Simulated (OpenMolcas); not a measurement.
# doublet PH+: a chain of runs

We compute a series of 9 runs (ROHF/3-21G, CASSCF(5,5)/3-21G, CASPT2(5,5)/3-21G, CASPT2[IPEA 0](5,5)/3-21G, SC-NEVPT2(5,5)/3-21G, PC-NEVPT2(5,5)/3-21G, MC-PDFT[tPBE](5,5)/3-21G, MRCI(5,5)/3-21G, and more) of doublet PH+. 

Program for the calculation: OpenMolcas 26.06.

**What is known from experiment.**

The values here are for the free PH radical in the gas phase and its deuterated form PD, all taken from reference works. For the X ³Σ⁻ ground state, an equilibrium P–H bond length of 1.422 Å is tabulated [2]. Rotational analysis of the emission bands of ³¹P²H gives r₀ = 1.429 Å in the same state and 1.461 Å in the excited A ³Π state [3], so the bond lengthens by 0.032 Å on excitation. The r₀ values are effective lengths for the lowest vibrational level and include zero-point motion, which makes them longer than the equilibrium length by roughly 0.01 Å.

The rotational constants B₀, from the electronic emission spectrum, are 8.412 cm⁻¹ (X ³Σ⁻) and 8.025 cm⁻¹ (A ³Π) for ³¹P¹H, and 4.363 and 4.175 cm⁻¹ for the same two states of ³¹P²H [3]. Deuteration nearly halves B₀ because it almost doubles the reduced mass, while the drop from X to A in both isotopologues reflects the longer bond of the excited state. These constants also refer to the lowest vibrational level, and so lie slightly below the equilibrium constants.

The harmonic frequency ωₑ of the ground state is tabulated as 2380 cm⁻¹ [2], but this is an old value, and later measurements give about 2365 cm⁻¹. The electron affinity of the neutral radical is 1.03 eV [1].

Sources

[1] a printed reference work, on molecular dipole moments, polarizabilities and electron affinities
[2] a printed reference work, on ab initio calculations of small molecule properties
[3] a printed reference work, on spectroscopic constants of diatomic molecules

This is context; the session makes no direct comparison.

### 1 The system as given

PH+ has 2 atoms, charge +1, and is taken as a doublet. As SMILES of the parent species, `[PH]`. The shape is that of a GFN2-xTB optimisation. That shape belongs to the parent species and isn't relaxed for this state.

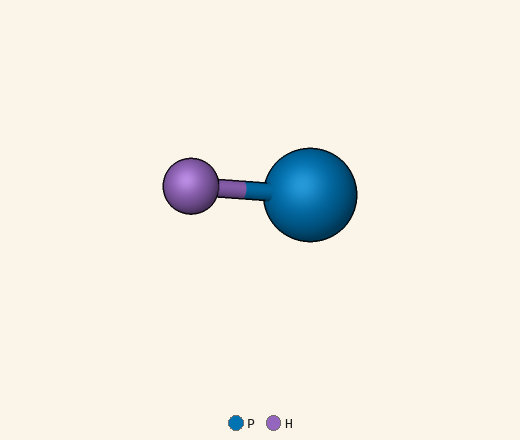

The structure, seen from a chosen angle (phosphorus blue, hydrogen purple).

### 2 The energy at ROHF/3-21G (run 1)

File step1.input:

```
>>> EXPORT MOLCAS_PRINT=2

&GATEWAY
  BasLib=$CurrDir
  Coord
  2
  bohr
  P      0.00000000     0.00000000     0.00000000
  H      0.00000000     0.00000000     2.64385913
  Basis=3-21G
  Group=NoSym

&SEWARD

&SCF
  UHF
  Charge=1
  Spin=2
  PrOrbitals=1 1

&RASSCF
  FileOrb=$Project.UnaOrb
  Spin=2
  Nactel=1 0 0
  Inactive=7
  Ras2=1
  OutOrbitals=Canonical
  OrbListing=Nothing
```

The basis set 3-21G is read from a file made from the Basis Set Exchange's data (not shown).

Launch:

```sh
$ export MOLCAS_MEM=1860
$ pymolcas step1.input > step1.log
```

What it wrote (excerpt; [...] marks lines left out):

```text
--- Start Module: gateway ---
[...]
--- Stop Module: gateway /rc=_RC_ALL_IS_WELL_ ---
[...]
      Basis functions           15
[...]
--- Start Module: scf ---
[...]
       Convergence after  19 Iterations
[...]
::    Total SCF energy                               -339.1895158002
[...]
      Total spin, S                                     0.5013927243
[...]
--- Stop Module: scf /rc=_RC_ALL_IS_WELL_ ---
--- Start Module: rasscf ---
[...]
      Number of active orbitals                  1
[...]
      Spin quantum number                      0.5
[...]
      Active orbitals                            1
[...]
      Number of CSFs                             1
[...]
      Number of root(s) required                 1
[...]
      Convergence after  5 iterations
[...]
      printout of CI-coefficients larger than  0.05 for root  1
      energy=    -339.188768
      conf/sym  1     Coeff  Weight
             1  u   1.00000 1.00000
      Natural orbitals and occupation numbers for root  1
      sym 1:   1.000000
      ************************************************************************************************************************
      *                                                    Final results                                                     *
[...]
::    RASSCF root number  1 Total energy:   -339.18876783
[...]
      Total electronic charge=   15.000000
      Total            charge=    1.000000
[...]
      Dipole Moment (debye):
      Origin of the operator (angstrom)=    0.0000    0.0000    0.0441
                   X= -1.0850E-15               Y= -1.1326E-15               Z=  1.2971E+00           Total=  1.2971E+00
      Center of Charge (angstrom)
[...]
--- Stop Module: rasscf /rc=_RC_ALL_IS_WELL_ ---
[...]
```

It took 2.4 s on 1 thread of Arm Neoverse V1, shared host; peak memory 0.37 GiB.

### 3 A single-point energy at CASSCF(5,5)/3-21G (run 2)

File step2.inp:

```
* HP CASSCF
>>> EXPORT MOLCAS_PRINT=2

&GATEWAY
 BasLib = $CurrDir
 Coord
 2
 bohr
 P      0.00000000     0.00000000     0.00000000
 H      0.00000000     0.00000000     2.64385913
 Basis = 3-21G
 Group = NoSym

&SEWARD

&RASSCF
 FileOrb = $CurrDir/step1.RasOrb
 Spin = 2
 Nactel = 5 0 0
 Inactive = 5
 Ras2 = 5
 OrbListing = Nothing
```

The basis set 3-21G is read from a file made from the Basis Set Exchange's data (not shown).

Launch:

```sh
$ export MOLCAS_MEM=1860
$ pymolcas step2.inp > step2.log
```

What it wrote (excerpt; [...] marks lines left out):

```text
--- Start Module: gateway ---
[...]
--- Stop Module: gateway /rc=_RC_ALL_IS_WELL_ ---
--- Start Module: seward ---
[...]
      Basis functions           15
--- Stop Module: seward /rc=_RC_ALL_IS_WELL_ ---
--- Start Module: rasscf ---
[...]
      Number of active orbitals                  5
[...]
      Spin quantum number                      0.5
[...]
      Active orbitals                            5
[...]
      Number of CSFs                            75
[...]
      Number of root(s) required                 1
[...]
      Convergence after 10 iterations
[...]
      printout of CI-coefficients larger than  0.05 for root  1
      energy=    -339.223348
      conf/sym  11111     Coeff  Weight
             1  22u00  -0.98231 0.96494
            30  20u20  -0.11354 0.01289
            33  20u02  -0.05892 0.00347
            34  udu20  -0.06294 0.00396
            37  udu02   0.07068 0.00500
            41  02u02  -0.07807 0.00610
      Natural orbitals and occupation numbers for root  1
      sym 1:   1.973350   1.957665   1.000000   0.037521   0.031463
      ************************************************************************************************************************
      *                                                    Final results                                                     *
[...]
::    RASSCF root number  1 Total energy:   -339.22334779
[...]
      Total electronic charge=   15.000000
      Total            charge=    1.000000
[...]
      Dipole Moment (debye):
      Origin of the operator (angstrom)=    0.0000    0.0000    0.0441
                   X=  8.2553E-14               Y=  2.0085E-14               Z=  1.1183E+00           Total=  1.1183E+00
      Center of Charge (angstrom)
[...]
--- Stop Module: rasscf /rc=_RC_ALL_IS_WELL_ ---
[...]
```

It took 1.8 s on 1 thread of Arm Neoverse V1, shared host; peak memory 0.37 GiB.

Runs 3 to 7 aren't shown in full; the table further down has their settings and results.

### 4 A single-point energy at MRCI(5,5)/3-21G (run 8)

File step8.inp:

```
&GATEWAY
BasLib=$CurrDir
Coord
2
bohr
P      0.00000000     0.00000000     0.00000000
H      0.00000000     0.00000000     2.64385913
Basis=3-21G
Group=NoSym
&SEWARD
&RASSCF
FileOrb=$CurrDir/step2.RasOrb
Spin=2
Nactel=5 0 0
Inactive=5
Ras2=5
OrbListing=Nothing
&MOTRA
LumOrb
Frozen=5
&GUGA
Electrons=5
Spin=2
Inactive=0
Active=5
CIAll=1
&MRCI
SDCI
```

The basis set 3-21G is read from a file made from the Basis Set Exchange's data (not shown).

Launch:

```sh
$ export MOLCAS_MEM=1860
$ pymolcas step8.inp > step8.log
```

What it wrote (excerpt; [...] marks lines left out):

```text
--- Start Module: gateway ---
[...]
--- Stop Module: gateway /rc=_RC_ALL_IS_WELL_ ---
[...]
      Basis functions           15
[...]
      Number of active orbitals                  5
[...]
      Spin quantum number                      0.5
[...]
      Active orbitals                            5
[...]
      Number of CSFs                            75
[...]
      Number of root(s) required                 1
[...]
      Convergence after  4 iterations
[...]
      printout of CI-coefficients larger than  0.05 for root  1
      energy=    -339.223348
      conf/sym  11111     Coeff  Weight
             1  22u00  -0.98231 0.96494
            30  20u20  -0.11354 0.01289
            33  20u02  -0.05892 0.00347
            34  udu20  -0.06294 0.00396
            37  udu02   0.07068 0.00500
            41  02u02  -0.07807 0.00610
      Natural orbitals and occupation numbers for root  1
      sym 1:   1.973350   1.957665   1.000000   0.037521   0.031463
      ************************************************************************************************************************
      *                                                    Final results                                                     *
[...]
::    RASSCF root number  1 Total energy:   -339.22334779
[...]
      Dipole Moment (debye):
      Origin of the operator (angstrom)=    0.0000    0.0000    0.0441
                   X= -4.8392E-14               Y= -5.8719E-14               Z=  1.1183E+00           Total=  1.1183E+00
      Center of Charge (angstrom)
[...]
      *** WARNING: Default frozen orbitals is overwritten by user input.
      *** Default values:   5
[...]
--- Start Module: guga ---
[...]
--- Stop Module: guga /rc=_RC_ALL_IS_WELL_ ---
--- Start Module: mrci ---
[...]
       (But an ACPF correction will be computed)
       USE THE DEFAULT ACPF G-VALUE GFAC=  0.40000000000000002
[...]
                      CI ENERGY:  -339.23713171
[...]
                ACPF CORRECTION:    -0.00006538
[...]
      Total electronic charge=   15.000000
      Total            charge=    1.000000
[...]
     ACPF CORRECTION:     -0.00006538
[...]
  CI State   1     Total energy:   -339.23713171     QDav:     -0.00010932     QACPF:     -0.00006538
[...]
--- Stop Module: mrci /rc=_RC_ALL_IS_WELL_ ---
[...]
```

It took 1.8 s on 1 thread of Arm Neoverse V1, shared host; peak memory 0.37 GiB.

### 5 A single-point energy at MRACPF(5,5)/3-21G (run 9)

File step9.inp:

```
>>> EXPORT MOLCAS_PRINT=2

&GATEWAY
  BASLIB=$CurrDir
  COORD
  2
  bohr
  P      0.00000000     0.00000000     0.00000000
  H      0.00000000     0.00000000     2.64385913
  BASIS=3-21G
  GROUP=NoSym

&SEWARD

&RASSCF
  FILEORB=$CurrDir/step2.RasOrb
  SPIN=2
  NACTEL=5 0 0
  INACTIVE=5
  RAS2=5
  ORBLISTING=Nothing

&MOTRA
  LUMORB
  FROZEN=5

&GUGA
  ELECTRONS=5
  SPIN=2
  INACTIVE=0
  ACTIVE=5
  CIALL=1

&MRCI
  ACPF
```

The basis set 3-21G is read from a file made from the Basis Set Exchange's data (not shown).

Launch:

```sh
$ export MOLCAS_MEM=1860
$ pymolcas step9.inp > step9.log
```

What it wrote (excerpt; [...] marks lines left out):

```text
--- Start Module: gateway ---
[...]
--- Stop Module: gateway /rc=_RC_ALL_IS_WELL_ ---
[...]
      Basis functions           15
[...]
      Number of active orbitals                  5
[...]
      Spin quantum number                      0.5
[...]
      Active orbitals                            5
[...]
      Number of CSFs                            75
[...]
      Number of root(s) required                 1
[...]
      Convergence after  4 iterations
[...]
      printout of CI-coefficients larger than  0.05 for root  1
      energy=    -339.223348
      conf/sym  11111     Coeff  Weight
             1  22u00  -0.98231 0.96494
            30  20u20  -0.11354 0.01289
            33  20u02  -0.05892 0.00347
            34  udu20  -0.06294 0.00396
            37  udu02   0.07068 0.00500
            41  02u02  -0.07807 0.00610
      Natural orbitals and occupation numbers for root  1
      sym 1:   1.973350   1.957665   1.000000   0.037521   0.031463
      ************************************************************************************************************************
      *                                                    Final results                                                     *
[...]
::    RASSCF root number  1 Total energy:   -339.22334779
[...]
      Dipole Moment (debye):
      Origin of the operator (angstrom)=    0.0000    0.0000    0.0441
                   X= -4.8392E-14               Y= -5.8719E-14               Z=  1.1183E+00           Total=  1.1183E+00
      Center of Charge (angstrom)
[...]
      *** WARNING: Default frozen orbitals is overwritten by user input.
      *** Default values:   5
[...]
--- Start Module: guga ---
[...]
--- Stop Module: guga /rc=_RC_ALL_IS_WELL_ ---
--- Start Module: mrci ---
[...]
       USE THE DEFAULT ACPF G-VALUE GFAC=  0.40000000000000002
[...]
    MR ACPF CALCULATION.
[...]
            REFERENCE CI ENERGY:  -339.22334779
[...]
        ACPF CORRELATION ENERGY:    -0.01384963
                    ACPF ENERGY:  -339.23719742
[...]
      Total electronic charge=   15.000000
      Total            charge=    1.000000
[...]
  ACPF State   1     Total energy:   -339.23719742
[...]
--- Stop Module: mrci /rc=_RC_ALL_IS_WELL_ ---
[...]
```

Wall time 1.8 s (1 thread of Arm Neoverse V1, shared host); peak memory 0.37 GiB.

### 6 All runs side by side

```tsv
run	level	active rule	inactive	energy (Eh)	wall time
1	ROHF/3-21G	–	–	-339.188768	2.4 s
2	CASSCF(5,5)/3-21G	full valence	5	-339.223348	1.8 s
3	CASPT2(5,5)/3-21G	full valence	5	-339.234106	1.7 s
4	CASPT2[IPEA 0](5,5)/3-21G	full valence	5	-339.234544	1.7 s
5	SC-NEVPT2(5,5)/3-21G	full valence	5	-339.233156	1.8 s
6	PC-NEVPT2(5,5)/3-21G	full valence	5	-339.233273	1.8 s
7	MC-PDFT[tPBE](5,5)/3-21G	full valence	5	-339.579513	1.9 s
8	MRCI(5,5)/3-21G	full valence	5	-339.237132	1.8 s
9	MRACPF(5,5)/3-21G	full valence	5	-339.237197	1.8 s
```

### 7 Outcome

```
                              quantity          value
run 9, MRACPF(5,5)/3-21G: total energy  -339.23720 Eh
```

**Reading.** Below the ROHF energy at the same shape and in the same basis (3-21G): CASSCF(5,5) -34.6 mEh; CASPT2(5,5) -45.3 mEh; CASPT2[IPEA 0](5,5) -45.8 mEh; SC-NEVPT2(5,5) -44.4 mEh; PC-NEVPT2(5,5) -44.5 mEh; MRCI(5,5) -48.4 mEh. Active-space methods hold only the correlation inside their space unless a perturbation or CI step follows. All runs together took 17 s, the longest 2.4 s.
